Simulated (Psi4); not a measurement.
**UTPSS/def2-TZVP (ints tolerance 1e-06, sweep point 3) run of SiH (SMILES [SiH])**

Aim: the vertical doublet–quartet gap of SiH at UTPSS/def2-TZVP (ints tolerance 1e-06, sweep point 3), from 2 runs. 

Program for the calculation: Psi4 1.11.

4 further runs of the same task are left out: 4 set aside as unsound or not needed.

**Experimental background.**

Silylidyne, SiH: measured properties of the free radical

All values refer to the gas-phase diatomic molecule and, apart from the plasma measurement, describe its ground state. All are taken from reference works.

Electronic spectroscopy gives the rotational constant of the X ²Π state, B_e = 7.500 cm⁻¹ [5]. For ²⁸SiH this constant corresponds to the compiled bond lengths, which are 1.520 Å [2] and 1.521 Å [3].

For the vibration, molecular spectroscopy gives a harmonic wavenumber ω_e of 2045 cm⁻¹ for ²⁸SiH [4], while another compilation has 2041.8 cm⁻¹ [2]. Both are harmonic constants, so they compare directly with a calculated harmonic frequency and not with an anharmonic fundamental.

Laser-induced fluorescence detects the radical in silane or disilane plasmas, where it is excited from X ²Π to A ²Δ at 413 nm [6]. This corresponds to a photon energy of about 3.0 eV.

The compiled dissociation energy D₀ is 3.06 eV [4]. It is counted from the lowest vibrational level, so a well depth calculated without zero-point energy should be larger by roughly 0.13 eV, which far exceeds the last digit quoted.

Compiled thermochemical data give an enthalpy of formation from the elements of 376.6 ± 8.4 kJ/mol at 298 K [1]. That uncertainty, nearly 0.1 eV, limits how closely the value can test a calculated energy.

Sources

[1] a printed reference work, on enthalpies of formation of free radicals
[2] a printed reference work, on ab initio calculations of small molecule properties
[3] a printed reference work, on bond force constants and lengths of diatomic molecules
[4] a printed reference work, on spectroscopic constants of diatomic molecules
[5] a printed reference work, on spectroscopic constants of diatomic molecules
[6] a printed reference work, on laser-induced fluorescence detection of plasma species

The runs below aren't set against these values.

### Step 1. The system as given

SiH has 2 atoms, charge 0, and is taken as a doublet. As SMILES, `[SiH]`. The coordinates come from a PBE0-D4/def2-TZVP relaxation.

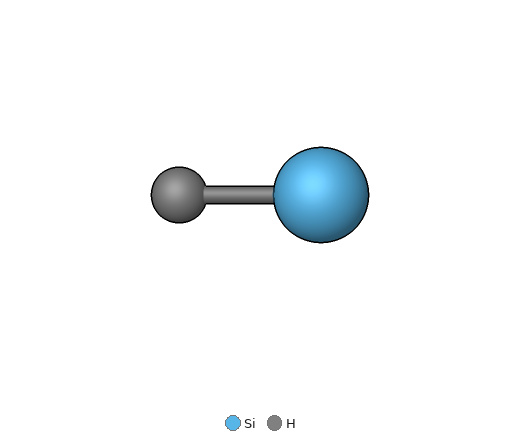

The structure, seen from a chosen angle (silicon blue, hydrogen grey).

### Step 2. The energy at UTPSS/def2-TZVP (ints tolerance 1e-06, sweep point 3)

input.dat

```
memory 1600 mb

molecule mol {
  0 2
  Si     0.00000000     0.00000000    -0.01432412
  H      0.00000000     0.00000000     2.88020718
  units bohr
  symmetry c1
}

set globals {
  basis def2-TZVP
  reference uks
  puream true
  scf_type direct
  dft_radial_points 99
  dft_spherical_points 590
  ints_tolerance 1e-06
  maxiter 100
}

energy("tpss")
print_variables()
```

Launch:

```console
psi4 -n 1 input.dat output.dat
```

output.dat, shortened:

```text
[...]
  Running in c1 symmetry.
[...]
  Nuclear repulsion =    4.836707068947569
[...]
  Multiplicity = 2
[...]
  Nalpha       = 8
  Nbeta        = 7
[...]
    Number of basis functions: 43
[...]
   @DF-UKS iter   1:  -289.98122988992782   -3.09079e-01   6.92686e-03 ADIIS/DIIS
[...]
   @UKS iter  11:  -290.01125828614028   -6.12772e-10   4.61574e-07 DIIS
[...]
   @S^2 Observed:                7.578933413E-01
[...]
    Orbital Energies [Eh]
    ---------------------
    Alpha Occupied:
       1A    -65.707294     2A     -5.137805     3A     -3.518863
       4A     -3.512298     5A     -3.506418     6A     -0.451110
       7A     -0.254369     8A     -0.170672
    Alpha Virtual:
       9A     -0.148831    10A      0.022346    11A      0.142554
      12A      0.170139    13A      0.172193    14A      0.172315
      15A      0.175715    16A      0.177692    17A      0.178498
      18A      0.188826    19A      0.327595    20A      0.453721
      21A      0.910905    22A      0.911853    23A      0.914618
      24A      0.914939    25A      0.927620    26A      0.931868
[...]
  @UKS Final Energy:  -290.01125828614028
   => Energetics <=
    Nuclear Repulsion Energy =              4.8367070689475691
    One-Electron Energy =                -410.9513974642241010
    Two-Electron Energy =                 137.3152430093851137
    DFT Exchange-Correlation Energy =     -21.2118109002488602
    Empirical Dispersion Energy =           0.0000000000000000
    VV10 Nonlocal Energy =                  0.0000000000000000
    Total Energy =                       -290.0112582861402757
[...]
 Multipole Moments:
 ------------------------------------------------------------------------------------
     Multipole            Electronic (a.u.)      Nuclear  (a.u.)        Total (a.u.)
 ------------------------------------------------------------------------------------
 L = 1.  Multiply by 2.5417464519 to convert [e a0] to [Debye]
 Dipole X            :         -0.0000000            0.0000000           -0.0000000
 Dipole Y            :         -0.0000000            0.0000000           -0.0000000
 Dipole Z            :         -1.3208035            1.3848507            0.0640472
 Magnitude           :                                                    0.0640472
[...]
```

Wall time 13 s (1 thread of Intel Xeon at 2.70GHz, shared host); peak memory 0.54 GiB.

### Step 3. The quartet, same level

hsi.in

```
memory 1600 MB

molecule {
  0 4
  Si     0.00000000     0.00000000    -0.01432412
  H      0.00000000     0.00000000     2.88020718
  units au
  symmetry c1
}

set basis def2-TZVP
set reference uks
set puream true
set scf_type direct
set dft_radial_points 99
set dft_spherical_points 590
set ints_tolerance 1e-06
set maxiter 100

e, wfn = energy("tpss", return_wfn=True)
print_variables()
```

Launch:

```console
psi4 hsi.in hsi.out -n 1
```

hsi.out, shortened:

```text
[...]
  Running in c1 symmetry.
[...]
  Nuclear repulsion =    4.836707068947569
[...]
  Multiplicity = 4
[...]
  Nalpha       = 9
  Nbeta        = 6
[...]
    Number of basis functions: 43
[...]
   @DF-UKS iter   1:  -289.92600373899165   -2.53853e-01   7.07253e-03 DIIS/ADIIS
[...]
   @UKS iter   9:  -289.95346614505581   -2.71767e-08   5.72036e-07 DIIS
[...]
   @S^2 Observed:                3.751884089E+00
[...]
    Orbital Energies [Eh]
    ---------------------
    Alpha Occupied:
       1A    -65.710909     2A     -5.143385     3A     -3.519193
       4A     -3.518765     5A     -3.518765     6A     -0.484660
       7A     -0.311556     8A     -0.181996     9A     -0.181996
    Alpha Virtual:
      10A     -0.014170    11A      0.130409    12A      0.145248
      13A      0.145248    14A      0.155571    15A      0.158859
      16A      0.158859    17A      0.166882    18A      0.166882
      19A      0.305987    20A      0.417637    21A      0.882024
      22A      0.882024    23A      0.892132    24A      0.892132
      25A      0.897332    26A      0.897332    27A      0.944362
[...]
  @UKS Final Energy:  -289.95346614505581
   => Energetics <=
    Nuclear Repulsion Energy =              4.8367070689475691
    One-Electron Energy =                -410.7873214565852891
    Two-Electron Energy =                 137.2219348699198918
    DFT Exchange-Correlation Energy =     -21.2247866273380232
    Empirical Dispersion Energy =           0.0000000000000000
    VV10 Nonlocal Energy =                  0.0000000000000000
    Total Energy =                       -289.9534661450558133
[...]
 Multipole Moments:
 ------------------------------------------------------------------------------------
     Multipole            Electronic (a.u.)      Nuclear  (a.u.)        Total (a.u.)
 ------------------------------------------------------------------------------------
 L = 1.  Multiply by 2.5417464519 to convert [e a0] to [Debye]
 Dipole X            :         -0.0000000            0.0000000           -0.0000000
 Dipole Y            :          0.0000000            0.0000000            0.0000000
 Dipole Z            :         -1.3882633            1.3848507           -0.0034125
 Magnitude           :                                                    0.0034125
[...]
```

It took 11 s on 1 thread of Intel Xeon at 2.70GHz, shared host; peak memory 0.54 GiB.

### Step 4. Results

At UTPSS/def2-TZVP (ints tolerance 1e-06, sweep point 3):

| quantity | value |
| --- | --- |
| doublet: total energy | -290.01126 Eh |
| doublet: dipole moment | 0.16 D |
| doublet: HOMO energy (highest over α and β) | -4.64 eV |
| doublet: LUMO energy (lowest over α and β) | -4.05 eV |
| doublet: ⟨S²⟩ | 0.758 |
| quartet: total energy | -289.95347 Eh |
| quartet: dipole moment | 0.01 D |
| quartet: HOMO energy (highest over α and β) | -4.95 eV |
| quartet: ⟨S²⟩ | 3.752 |
| vertical energy of the quartet above the doublet | 1.573 eV |

**Reading.** At this shape the quartet lies 1.57 eV (152 kJ/mol) above the doublet.
